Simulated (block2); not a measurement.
**GaCl (SMILES [Cl][Ga]) at DMRG/ANO-RCC-MB**

Aim: the vertical singlet–triplet gap of GaCl at DMRG/ANO-RCC-MB, from 2 runs. The job is set up through a Python script.

The results are computed with block2 0.5.4.

3 further runs of the same task are left out: 3 set aside as unsound or not needed.

**Experimental background.**

Q: How long is the bond?
A: Electronic spectroscopy of the gaseous diatomic gives an equilibrium length r_e of 2.2017 Å for ⁶⁹Ga³⁵Cl in its ¹Σ ground state, as compiled in a reference work [1].

Q: What is the vibrational frequency?
A: The compiled harmonic wavenumber ω_e is 365.3 cm⁻¹ for the same isotopologue and state, also from electronic spectroscopy [1]. It is the harmonic constant, not the observed fundamental.

Q: How strong is the bond?
A: The compiled dissociation energy D₀ of ⁶⁹Ga³⁵Cl is 475 kJ/mol [1]. An older compilation gives 4.9 eV [2], which is the same within rounding. A well depth calculated without spin-orbit coupling should lie above D₀ by roughly 12 kJ/mol, about 2 from zero-point energy and 10 from the spin-orbit lowering of the separated atoms.

Q: Where does the molecule absorb in the ultraviolet?
A: Molecular absorption spectrometry of the gas uses a band at 248.2 nm [2].

Q: What are the nuclear quadrupole couplings?
A: For gallium, a compiled microwave value of e²Qq is −84.7 MHz [3]; a second compilation lists the same magnitude, without the sign, for ⁶⁹Ga [4]. It is an old value and outdated: later work gives a larger magnitude, roughly 92 MHz. For chlorine, the compiled microwave value is −20 MHz [3], also old and doubtful, since later work gives a smaller magnitude.

Sources

[1] a printed reference work, on Group 13 diatomic hydrides and halides
[2] a printed reference work, on molecular absorption spectrometry of diatomic metal halides
[3] a printed reference work, on nuclear quadrupole coupling in group III compounds
[4] a printed reference work, on nuclear quadrupole resonance data for metal compounds

The runs below aren't set against these values.

**1. The structure to begin with**

GaCl: 2 atoms, total charge 0, spin state singlet. As SMILES, `[Cl][Ga]`. Geometry: relaxed at PBE0-D4/def2-TZVP.

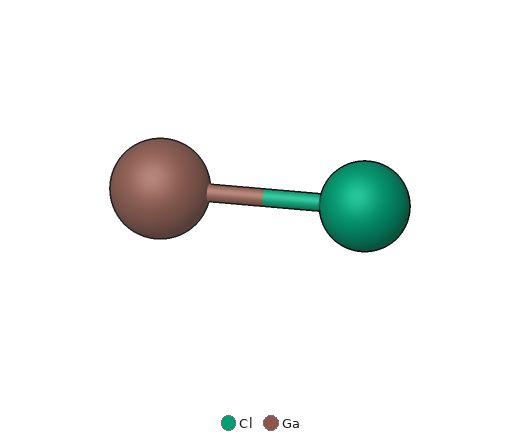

The structure, seen from a chosen angle (chlorine teal, gallium brown).

**2. The energy at DMRG/ANO-RCC-MB**

run_dmrg.py

```python
from pyscf import cc, dft, gto, mp, scf
from pyblock2._pyscf.ao2mo import integrals as itg
from pyblock2.driver.core import DMRGDriver, SymmetryTypes

mol = gto.M(atom="""
Cl     0.000000     0.000000    -0.023560
Ga     0.000000     0.000000     2.192160
""", basis="ano-rcc-mb", charge=0, verbose=4, max_memory=2000)
print("nao = %d" % (mol.nao))
mf = scf.UHF(mol)
mf.conv_tol = 1e-10
mf.max_cycle = 200
mf.kernel()
if not mf.converged:
    mf = mf.newton().run(mf.mo_coeff, mf.mo_occ)
for _ in range(5):
    mo, _, ok, _ = mf.stability(return_status=True)
    if ok:
        break
    mf.kernel(mf.make_rdm1(mo, mf.mo_occ))
print(f"SCF energy = {mf.e_tot:.10f}")
print(f"reference S^2 = {mf.spin_square()[0]:.4f}")
ref = mf
pt = mp.MP2(ref, frozen=14).run()
mycc = cc.CCSD(ref, frozen=14)
mycc.max_cycle = 150
mycc.kernel()
print("MP2 total energy = %.10f" % (pt.e_tot))
if mycc.converged:
    print("E(CCSD) = %.10f" % (mycc.e_tot))
    print("E(CCSD(T)) = %.10f" % (mycc.e_tot + mycc.ccsd_t()))
ks = dft.UKS(mol, xc="hse06").set(conv_tol=1e-9, verbose=3).run(mf.make_rdm1())
if ks.converged:
    print(f"E(HSE06) = {ks.e_tot:.8f}")
ks = dft.UKS(mol, xc="bhandhlyp").set(conv_tol=1e-9, verbose=3).run(mf.make_rdm1())
if ks.converged:
    print("E(BHLYP) = %.8f" % (ks.e_tot))
ks = dft.UKS(mol, xc="pbe").set(conv_tol=1e-9, verbose=3).run(mf.make_rdm1())
if ks.converged:
    print("E(PBE) = %.8f" % (ks.e_tot))
ncas, n_elec, spin, ecore, h1e, g2e, orb_sym = itg.get_uhf_integrals(mf, ncore=14, ncas=13, pg_symm=False, g2e_symm=8)
dmrg = DMRGDriver(scratch="./tmp", symm_type=SymmetryTypes.SZ, stack_mem=1500 << 20, n_threads=1)
dmrg.initialize_system(n_sites=ncas, n_elec=n_elec, spin=spin, orb_sym=orb_sym)
mpo = dmrg.get_qc_mpo(h1e=h1e, g2e=g2e, ecore=ecore, iprint=1)
psi = dmrg.get_random_mps(tag="GS", bond_dim=37, nroots=1)
bond_dims = [37] * 4 + [75] * 2 + [112] * 4 + [150] * 4
noises = [0.001] * 4 + [0.0001] * 2 + [0.0001] * 4 + [1e-05] * 4 + [0]
thrds = [1e-09] * 14
e = dmrg.dmrg(mpo, psi, n_sweeps=20, tol=1e-06, bond_dims=bond_dims, noises=noises, thrds=thrds, iprint=1)
ms, dws, es = dmrg.get_dmrg_results()
print("max discarded weight = %.3e" % (dws[-1]))
print("E(final) = %.10f" % (e))
```

Started as:

```bash
$ python run_dmrg.py
```

The program printed:

```text
[INPUT] verbose = 4
[INPUT] num. atoms = 2
[INPUT] num. electrons = 48
[INPUT] charge = 0
[INPUT] spin (= nelec alpha-beta = 2S) = 0
[INPUT] symmetry False subgroup None
[INPUT] Mole.unit = angstrom
[INPUT] Symbol           X                Y                Z      unit          X                Y                Z       unit  Magmom
[INPUT]  1 Cl     0.000000000000   0.000000000000  -0.023560000000 AA    0.000000000000   0.000000000000  -0.044521947495 Bohr   0.0
[INPUT]  2 Ga     0.000000000000   0.000000000000   2.192160000000 AA    0.000000000000   0.000000000000   4.142582021227 Bohr   0.0

nuclear repulsion = 125.862649682649
number of shells = 5
number of NR pGTOs = 179
number of NR cGTOs = 27
basis = ano-rcc-mb
ecp = {}
CPU time:         0.77
nao = 27

******** <class 'pyscf.scf.uhf.UHF'> ********
method = UHF
initial guess = minao
damping factor = 0
level_shift factor = 0
DIIS = <class 'pyscf.scf.diis.CDIIS'>
diis_start_cycle = 1
diis_space = 8
diis_damp = 0
SCF conv_tol = 1e-10
SCF conv_tol_grad = None
SCF max_cycles = 200
direct_scf = True
direct_scf_tol = 1e-13
chkfile to save SCF result = tmppkprtjrw
max_memory 2000 MB (current use 117 MB)
number electrons alpha = 24  beta = 24
Set gradient conv threshold to 1e-05
init E= -2371.21376255977
[... the frontier-level lines of each cycle are left out ...]
[... 35 lines left out ...]
converged SCF energy = -2371.27174007501  <S^2> = -7.1054274e-15  2S+1 = 1
[... 2 lines left out ...]
SCF energy = -2371.2717400750
[... 23 lines left out ...]
Init t2, MP2 energy = -0.0255864478184764
[... 11 lines left out ...]
UCCSD converged
[... 1 line left out ...]
MP2 total energy = -2371.2973265212
[... 12 lines left out ...]
converged SCF energy = -2373.26532360273  <S^2> = -1.4210855e-14  2S+1 = 1
[... 10 lines left out ...]
converged SCF energy = -2373.61056263097  <S^2> = 0  2S+1 = 1
[... 10 lines left out ...]
converged SCF energy = -2373.18871150775  <S^2> = -1.4210855e-14  2S+1 = 1
[... 1 line left out ...]
integral symmetrize error =  0.0
integral cutoff error =  0.0
[... 27 lines left out ...]
Sweep =    2 | Direction =  forward | Bond dimension =   37 | Noise =  1.00e-03 | Dav threshold =  1.00e-09
Time elapsed =      2.523 | E =   -2371.3093649049 | DE = -7.33e-04 | DW = 4.83182e-04

Sweep =    3 | Direction = backward | Bond dimension =   37 | Noise =  1.00e-03 | Dav threshold =  1.00e-09
Time elapsed =      3.135 | E =   -2371.3093649049 | DE = -5.67e-11 | DW = 3.13299e-04

Sweep =    4 | Direction =  forward | Bond dimension =   75 | Noise =  1.00e-04 | Dav threshold =  1.00e-09
Time elapsed =      4.078 | E =   -2371.3098538342 | DE = -4.89e-04 | DW = 3.20582e-06

Sweep =    5 | Direction = backward | Bond dimension =   75 | Noise =  1.00e-04 | Dav threshold =  1.00e-09
Time elapsed =      5.511 | E =   -2371.3100150284 | DE = -1.61e-04 | DW = 2.59605e-05

Sweep =    6 | Direction =  forward | Bond dimension =  112 | Noise =  1.00e-04 | Dav threshold =  1.00e-09
Time elapsed =      7.580 | E =   -2371.3100894911 | DE = -7.45e-05 | DW = 6.05086e-06

Sweep =    7 | Direction = backward | Bond dimension =  112 | Noise =  1.00e-04 | Dav threshold =  1.00e-09
Time elapsed =     10.208 | E =   -2371.3100894912 | DE = -1.41e-10 | DW = 8.13130e-06

Sweep =    8 | Direction =  forward | Bond dimension =  112 | Noise =  1.00e-04 | Dav threshold =  1.00e-09
Time elapsed =     12.758 | E =   -2371.3101062378 | DE = -1.67e-05 | DW = 6.10874e-06

Sweep =    9 | Direction = backward | Bond dimension =  112 | Noise =  1.00e-04 | Dav threshold =  1.00e-09
Time elapsed =     15.260 | E =   -2371.3101062379 | DE = -8.52e-11 | DW = 8.30934e-06

Sweep =   10 | Direction =  forward | Bond dimension =  150 | Noise =  1.00e-05 | Dav threshold =  1.00e-09
Time elapsed =     18.552 | E =   -2371.3101103630 | DE = -4.13e-06 | DW = 4.89809e-07

Sweep =   11 | Direction = backward | Bond dimension =  150 | Noise =  1.00e-05 | Dav threshold =  1.00e-09
Time elapsed =     22.883 | E =   -2371.3101145600 | DE = -4.20e-06 | DW = 6.73413e-07

Sweep =   12 | Direction =  forward | Bond dimension =  150 | Noise =  1.00e-05 | Dav threshold =  1.00e-09
Time elapsed =     27.097 | E =   -2371.3101165448 | DE = -1.98e-06 | DW = 4.78793e-07

Sweep =   13 | Direction = backward | Bond dimension =  150 | Noise =  1.00e-05 | Dav threshold =  1.00e-09
Time elapsed =     31.343 | E =   -2371.3101165449 | DE = -1.05e-10 | DW = 6.69535e-07

Sweep =   14 | Direction =  forward | Bond dimension =  150 | Noise =  0.00e+00 | Dav threshold =  1.00e-07
Time elapsed =     34.553 | E =   -2371.3101166136 | DE = -6.87e-08 | DW = 3.51691e-07

max discarded weight = 3.517e-07
E(final) = -2371.3101166136
```

Wall time 61 s (1 thread of Arm Neoverse V1, shared host); peak memory 0.39 GiB.

**3. The triplet: the energy at DMRG/ANO-RCC-MB**

run_dmrg.py

```python
import numpy as np
from pyscf import cc, dft, gto, mcscf, mp, scf
from pyblock2._pyscf.ao2mo import integrals as itg
from pyblock2.driver.core import DMRGDriver, SymmetryTypes

mol = gto.M(atom="""
Cl     0.00000000     0.00000000    -0.04452195
Ga     0.00000000     0.00000000     4.14258202
""", basis="ano-rcc-mb", unit="bohr", spin=2, verbose=3)
print("nao = %d" % (mol.nao))
mf = scf.ROHF(mol)
mf.conv_tol = 1e-10
mf.max_cycle = 200
mf.kernel()
if not mf.converged:
    mf = mf.newton().run(mf.mo_coeff, mf.mo_occ)
print(f"E(HF) = {mf.e_tot:.10f}")
ref = scf.UHF(mol).run(mf.make_rdm1(), conv_tol=1e-10)
pt = mp.MP2(ref, frozen=14).run()
mycc = cc.CCSD(ref, frozen=14)
mycc.max_cycle = 150
mycc.kernel()
print(f"MP2 total energy = {pt.e_tot:.10f}")
if mycc.converged:
    print(f"CCSD total energy = {mycc.e_tot:.10f}")
    print("E(CCSD(T)) = %.10f" % (mycc.e_tot + mycc.ccsd_t()))
ks = dft.UKS(mol, xc="hse06").set(conv_tol=1e-9, verbose=3).run(mf.make_rdm1())
if ks.converged:
    print("E(HSE06) = %.8f" % (ks.e_tot))
ks = dft.UKS(mol, xc="bhandhlyp").set(conv_tol=1e-9, verbose=3).run(mf.make_rdm1())
if ks.converged:
    print(f"E(BHLYP) = {ks.e_tot:.8f}")
ks = dft.UKS(mol, xc="pbe").set(conv_tol=1e-9, verbose=3).run(mf.make_rdm1())
if ks.converged:
    print(f"E(PBE) = {ks.e_tot:.8f}")
occ_no, mo = mcscf.addons.make_natural_orbitals(mp.MP2(mf.to_uhf(), frozen=14).run())
mf.mo_coeff = mo
ncas, n_elec, spin, ecore, h1e, g2e, orb_sym = itg.get_rhf_integrals(mf, ncore=14, ncas=13, pg_symm=False, g2e_symm=1)
dmrg = DMRGDriver(scratch="./tmp", symm_type=SymmetryTypes.SU2, stack_mem=1500 << 20, n_threads=1)
idx = dmrg.orbital_reordering(h1e, g2e, method="fiedler")
print("orbital order:", idx.tolist())
h1e = h1e[np.ix_(idx, idx)]
g2e = g2e[np.ix_(idx, idx, idx, idx)]
orb_sym = np.array(orb_sym)[idx]
dmrg.initialize_system(n_sites=ncas, n_elec=n_elec, spin=spin, orb_sym=orb_sym)
mpo = dmrg.get_qc_mpo(h1e=h1e, g2e=g2e, ecore=ecore, iprint=0)
occs = np.array([1.7] * 9 + [1.0] * 2 + [0.3] * 2)[idx]
psi = dmrg.get_random_mps(tag="GS", bond_dim=50, nroots=1, occs=occs)
bond_dims = [50] * 4 + [100] * 4
noises = [0.0001] * 4 + [1e-05] * 4 + [0]
thrds = [1e-09] * 8
e = dmrg.dmrg(mpo, psi, n_sweeps=14, tol=1e-07, bond_dims=bond_dims, noises=noises, thrds=thrds, iprint=2)
ms, dws, es = dmrg.get_dmrg_results()
print("discarded weight = %.3e" % (dws[-1]))
print(f"E(final) = {e:.10f}")
dm1 = dmrg.get_1pdm(psi)
print("occupation numbers =", np.round(np.linalg.eigvalsh(dm1)[::-1], 5).tolist())
c_act = mf.mo_coeff[:, 14:27][:, idx]
dm_ao = c_act @ dm1 @ c_act.T + 2 * mf.mo_coeff[:, :14] @ mf.mo_coeff[:, :14].T
print("dipole / D =", np.round(scf.hf.dip_moment(mol, dm_ao, verbose=0), 4).tolist())
print(f"max block entropy = {max(dmrg.get_bipartite_entanglement(psi)):.4f}")
csf, coef = dmrg.get_csf_coefficients(psi, cutoff=0.05, iprint=1)
print("leading coefficient squared = %.4f" % (np.max(np.abs(coef)) ** 2))
ci = mcscf.CASCI(mf, 13, (11, 9))
ci.fix_spin_(ss=2)
ci.fcisolver.conv_tol = 1e-10
ci.fcisolver.max_cycle = 200
ci.kernel()
print(f"E(FCI) = {ci.e_tot:.10f}")
```

Started as:

```bash
$ python run_dmrg.py
```

The program printed:

```text
nao = 27
converged SCF energy = -2371.17707805623
E(HF) = -2371.1770780562
converged SCF energy = -2371.1777669322  <S^2> = 2.0041769  2S+1 = 3.0027833
E(UMP2) = -2371.19161589266  E_corr = -0.0138489604619115
E(SCS-UMP2) = -2371.19224870919  E_corr = -0.0144817769882737
E(UCCSD) = -2371.197979221169  E_corr = -0.0202122889706671
MP2 total energy = -2371.1916158927
CCSD total energy = -2371.1979792212
UCCSD(T) correction = -0.00108342938133742
E(CCSD(T)) = -2371.1990626505

WARN: HOMO -0.161854109580391 >= LUMO -0.221591714394525

WARN: HOMO -0.143574487468212 >= LUMO -0.216990794077663

WARN: HOMO -0.152475391176441 >= LUMO -0.219416407724351

WARN: HOMO -0.151479410959348 >= LUMO -0.21909018359999

WARN: HOMO -0.151271392506605 >= LUMO -0.218954231460657

WARN: HOMO -0.151283478706821 >= LUMO -0.218957814876356

WARN: HOMO -0.151283427947579 >= LUMO -0.218958141894843

WARN: HOMO -0.151283273298141 >= LUMO -0.218958118441141

converged SCF energy = -2373.14274001261  <S^2> = 2.0020272  2S+1 = 3.0013512
E(HSE06) = -2373.14274001
converged SCF energy = -2373.48601579322  <S^2> = 2.0035604  2S+1 = 3.0023726
E(BHLYP) = -2373.48601579

WARN: HOMO -0.140974564858273 >= LUMO -0.239252208118923

WARN: HOMO -0.105479504139953 >= LUMO -0.228926867566101

WARN: HOMO -0.130073635302964 >= LUMO -0.239272378960961

WARN: HOMO -0.128976891878048 >= LUMO -0.24008521648613

WARN: HOMO -0.128655375686546 >= LUMO -0.240034675291998

WARN: HOMO -0.128693587912531 >= LUMO -0.240045938838788

WARN: HOMO -0.128695805107067 >= LUMO -0.240044796814983

WARN: HOMO -0.128695643094274 >= LUMO -0.240044274764837

WARN: HOMO -0.128695523991989 >= LUMO -0.240044288062382

[... 29 lines left out ...]
 --> Site =    8-   9 .. Mmps =   50 Ndav =   4 E =  -2371.1984773260 Error = 3.31e-10 FLOPS = 1.66e+09 Tdav = 0.00 T = 0.03
[... 19 lines left out ...]
 <-- Site =    4-   5 .. Mmps =   50 Ndav =   8 E =  -2371.1991275841 Error = 4.68e-06 FLOPS = 3.19e+09 Tdav = 0.06 T = 0.12
[... 19 lines left out ...]
 --> Site =    6-   7 .. Mmps =   50 Ndav =   3 E =  -2371.1993819240 Error = 1.29e-07 FLOPS = 3.03e+09 Tdav = 0.02 T = 0.19
[... 19 lines left out ...]
 <-- Site =    6-   7 .. Mmps =   50 Ndav =   3 E =  -2371.1993819247 Error = 7.47e-08 FLOPS = 3.00e+09 Tdav = 0.02 T = 0.19
[... 19 lines left out ...]
 --> Site =    4-   5 .. Mmps =  100 Ndav =   5 E =  -2371.1993944552 Error = 8.85e-08 FLOPS = 3.31e+09 Tdav = 0.06 T = 0.17
[... 19 lines left out ...]
 <-- Site =    8-   9 .. Mmps =   80 Ndav =   1 E =  -2371.1994008341 Error = 0.00e+00 FLOPS = 2.43e+09 Tdav = 0.00 T = 0.06
[... 19 lines left out ...]
 --> Site =    2-   3 .. Mmps =   55 Ndav =   2 E =  -2371.1994014581 Error = 0.00e+00 FLOPS = 2.19e+09 Tdav = 0.00 T = 0.05
[... 19 lines left out ...]
 <-- Site =   10-  11 .. Mmps =   10 Ndav =   1 E =  -2371.1994014328 Error = 0.00e+00 FLOPS = 1.12e+09 Tdav = 0.00 T = 0.02
[... 19 lines left out ...]
 --> Site =    0-   1 .. Mmps =    4 Ndav =   1 E =  -2371.1994014775 Error = 0.00e+00 FLOPS = 5.47e+08 Tdav = 0.00 T = 0.00
[... 5 lines left out ...]
 --> Site =    6-   7 .. Mmps =  100 Ndav =   2 E =  -2371.1994016322 Error = 2.18e-09 FLOPS = 3.73e+09 Tdav = 0.07 T = 0.49
 --> Site =    7-   8 .. Mmps =  100 Ndav =   1 E =  -2371.1994016235 Error = 2.13e-16 FLOPS = 3.27e+09 Tdav = 0.02 T = 0.14
 --> Site =    8-   9 .. Mmps =   86 Ndav =   1 E =  -2371.1994016235 Error = 1.12e-19 FLOPS = 2.97e+09 Tdav = 0.01 T = 0.08
 --> Site =    9-  10 .. Mmps =   61 Ndav =   1 E =  -2371.1994016235 Error = 6.49e-20 FLOPS = 1.94e+09 Tdav = 0.00 T = 0.04
 --> Site =   10-  11 .. Mmps =   27 Ndav =   1 E =  -2371.1994016235 Error = 2.06e-20 FLOPS = 6.98e+08 Tdav = 0.00 T = 0.02
 --> Site =   11-  12 .. Mmps =    5 Ndav =   1 E =  -2371.1994016235 Error = 5.27e-21 FLOPS = 8.00e+07 Tdav = 0.00 T = 0.01
[... 8 lines left out ...]
discarded weight = 1.029e-07
E(final) = -2371.1994018062
occupation numbers = [1.99988, 1.99986, 1.99976, 1.99973, 1.99971, 1.99894, 1.99662, 1.98438, 1.96632, 1.00397, 1.00307, 0.02392, 0.02383]
dipole / D = [-0.0, 0.0, 2.6349]
max block entropy = 0.2452
mps center changed (temporarily)
DTRIE T =      0.002
Number of CSF =          8 (cutoff =      0.05)
Sum of weights of included CSF =    0.986003467797184

CSF          0 222200--22222  =    0.979930681915155
CSF          1 2+220---22222  =    0.071268349147116
CSF          2 222--0+-22222  =    0.066758448098389
CSF          3 2+2-0--222222  =    0.059880355547037
CSF          4 222020--22222  =   -0.058930361364288
CSF          5 222-00-222222  =    0.057180268294688
CSF          6 2220-0-222222  =    0.054312719671433
CSF          7 222-02-022222  =   -0.054088440396237
leading coefficient squared = 0.9603
CASCI E = -2371.19940198107  E(CI) = -114.490087929914  S^2 = 2.0000000
E(FCI) = -2371.1994019811
```

Wall time 43 s (1 thread of Arm Neoverse V1, shared host); peak memory 0.3 GiB.

**4. Results**

Level: DMRG/ANO-RCC-MB, 14 core orbitals frozen.

| quantity | value |
| --- | --- |
| run 1, DMRG/ANO-RCC-MB: total energy | -2371.31012 Eh |
| triplet: total energy | -2371.19940 Eh |
| triplet: dipole moment (of the density that the program reports) | 2.63 D |
| vertical energy of the triplet above the singlet | 3.013 eV |

**Reading.** At this shape the triplet lies 3.01 eV (69 kcal/mol) above the singlet. In a minimal basis such a difference can be off by several eV, whatever the method. The basis (run 1, DMRG/ANO-RCC-MB) was made for a relativistic Hamiltonian, but the run is non-relativistic. The basis (triplet) was made for a relativistic Hamiltonian, but the run is non-relativistic.
